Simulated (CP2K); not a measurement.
**GFN2-xTB run of FGeH3 (GeFH3)**

We compute energy and forces of FGeH3 (GeFH3). 

The calculation is run with CP2K 2026.2.

**Experimental background.**

Vibrational spectroscopy of the gas gives all six fundamentals of this C₃ᵥ molecule, here as compiled values. The Ge–H stretches lie at 2120.6 cm⁻¹ (ν₁, a₁) and 2131.8 cm⁻¹ (ν₄, e) [1]. The GeH₃ deformations follow at 859.0 cm⁻¹ (ν₂, a₁) and 874.2 cm⁻¹ (ν₅, e), the Ge–F stretch at 689.1 cm⁻¹ (ν₃, a₁) and the GeH₃ rock at 642.5 cm⁻¹ (ν₆, e) [1]. These are observed fundamentals, so they include anharmonicity. It matters most for the Ge–H stretches, where harmonic wavenumbers lie higher by very roughly 70 cm⁻¹.

Microwave and infrared spectroscopy together give a Ge–F bond length of 1.732 Å in the gas, also a compiled value [2]. Zero-point motion generally makes a bond length derived from rotational constants slightly longer than the equilibrium one, here by perhaps a few thousandths of an ångström.

Photoelectron spectroscopy of the gas gives a compiled vertical ionisation energy of 12.3 eV for the 2e orbital [3]. The label counts valence orbitals only, since an all-electron numbering would also include e orbitals of the germanium core. The matching calculated quantity is the energy difference between cation and neutral molecule, both at the neutral geometry; an adiabatic value would also include the relaxation of the cation.

Sources

[1] a printed reference work, on vibrational frequencies of small polyatomic molecules
[2] a printed reference work, on gas-phase molecular structures, bond lengths and angles
[3] a printed reference work, on photoelectron ionization energies of small inorganic molecules

This is context; the session makes no direct comparison.

### 1 The structure to begin with

FGeH3: 5 atoms, total charge 0, spin state singlet. As SMILES, `[H][Ge]([H])([H])[F]`. The shape comes from GFN2-xTB, which is rough for such elements, and wasn't checked as a minimum.

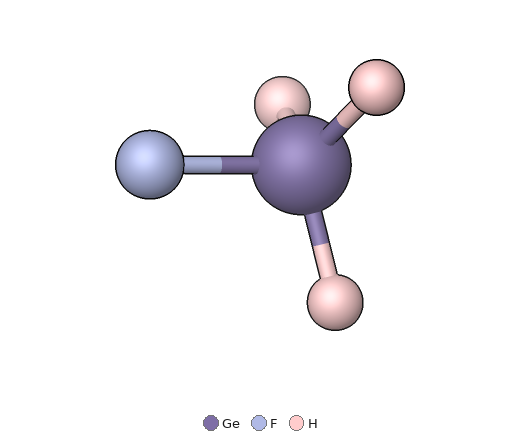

Viewed from a chosen angle; germanium purple, fluorine light blue, hydrogen pink.

### 2 Energy and gradient at GFN2-xTB

job.inp

```
&GLOBAL
 PROJECT_NAME job
 RUN_TYPE ENERGY_FORCE
 PRINT_LEVEL MEDIUM
&END GLOBAL

&FORCE_EVAL
 METHOD Quickstep
 &DFT
  CHARGE 0
  MULTIPLICITY 1
  # Quickstep
  &QS
   METHOD XTB
   EPS_DEFAULT 1.0E-10
   &XTB
    GFN_TYPE TBLITE
    &TBLITE
     METHOD GFN2
    &END TBLITE
    CHECK_ATOMIC_CHARGES F
   &END XTB
  &END QS
  &POISSON
   PERIODIC NONE
   POISSON_SOLVER ANALYTIC
  &END POISSON
  # self-consistent field
  &SCF
   SCF_GUESS ATOMIC
   EPS_SCF 1.0E-06
   MAX_SCF 80
   ADDED_MOS 4
   &DIAGONALIZATION
    ALGORITHM STANDARD
   &END DIAGONALIZATION
   &MIXING
    METHOD DIRECT_P_MIXING
    ALPHA 0.05
   &END MIXING
  &END SCF
  # extra output
  &PRINT
   &MOMENTS
    PERIODIC F
    REFERENCE COM
    MAX_MOMENT 1
   &END MOMENTS
   &MO ON
    ENERGIES T
    OCCUPATION_NUMBERS T
    NDIGITS 6
    &EACH
     QS_SCF 0
    &END EACH
    ADD_LAST NUMERIC
   &END MO
   &HIRSHFELD OFF
   &END HIRSHFELD
  &END PRINT
 &END DFT
 &SUBSYS
  &CELL
   ABC [angstrom] 14.2 14.5 14.1
   PERIODIC NONE
  &END CELL
  &COORD
   Ge    -0.001260     0.000720    -0.139740
   F      0.010260    -0.018210     1.594920
   H      1.448570     0.011740    -0.494610
   H     -0.731820     1.260740    -0.465520
   H     -0.725750    -1.254990    -0.495050
  &END COORD
  &TOPOLOGY
   &CENTER_COORDINATES
   &END CENTER_COORDINATES
  &END TOPOLOGY
 &END SUBSYS
 &PRINT
  &FORCES ON
  &END FORCES
 &END PRINT
&END FORCE_EVAL
```

Run with:

```
OMP_NUM_THREADS=1 cp2k.psmp job.inp > job.out
```

The log of the run:

```text
CP2K| version string:                                       CP2K version 2026.2
 CP2K| Input file name                                                   job.inp

 GLOBAL| Basis set file name                                           BASIS_SET
 GLOBAL| Potential file name                                           POTENTIAL
 GLOBAL| Coordinate file name                                      __STD_INPUT__
 GLOBAL| Method name                                                        CP2K
 GLOBAL| Project name                                                        job
 GLOBAL| Run type                                                   ENERGY_FORCE
 GLOBAL| FFT library                                                       FFTW3
 GLOBAL| Diagonalization library                                       ScaLAPACK
 GLOBAL| Global print level                                               MEDIUM
 GLOBAL| Total number of message passing processes                             1
 GLOBAL| Number of threads for this process                                    1
 GLOBAL| CPU model name                                 Intel(R) Xeon(R) 6975P-C

[... 48 lines left out ...]
 xTB| tblite SCC mixer min weight:                                     1.000E+00
[... 1 line left out ...]
 xTB| tblite SCC mixer weight factor:                                  1.000E-02
[... 134 lines left out ...]
  *** SCF run converged in    12 steps ***
[... 2 lines left out ...]
  Repulsive potential energy:                                   0.02376926444597
[... 1 line left out ...]
  Self-consistent dispersion energy:                           -0.00129179953562
[... 2 lines left out ...]
  Electronic entropic energy:                                  -0.00000000000000
[... 2 lines left out ...]
  Total energy:                                                -8.22264677897448
[... 12 lines left out ...]
 TB_DIPOLE| Dipole type                                             non-periodic
[... 1 line left out ...]
 TB_DIPOLE| Moment [a.u.]          -0.00647047       0.00870946      -0.89528790
[... 1 line left out ...]
 TB_DIPOLE| Derivative [a.u.]       0.00000000       0.00000000       0.00000000
[... 56 lines left out ...]
 -------------------------------------------------------------------------------
```

Run time: 0.82 s. Hardware: 1 thread of Intel Xeon 6975P-C (Granite Rapids), shared host; peak memory 0.19 GiB.

### 3 Results

Level: GFN2-xTB.

```
                                 quantity        value
                             total energy  -8.22265 Eh
dipole moment (from atomic charges alone)       2.28 D
                              HOMO energy    -12.35 eV
                              LUMO energy     -4.67 eV
                            HOMO–LUMO gap      7.69 eV
                 largest force on an atom   0.015 eV/Å
```
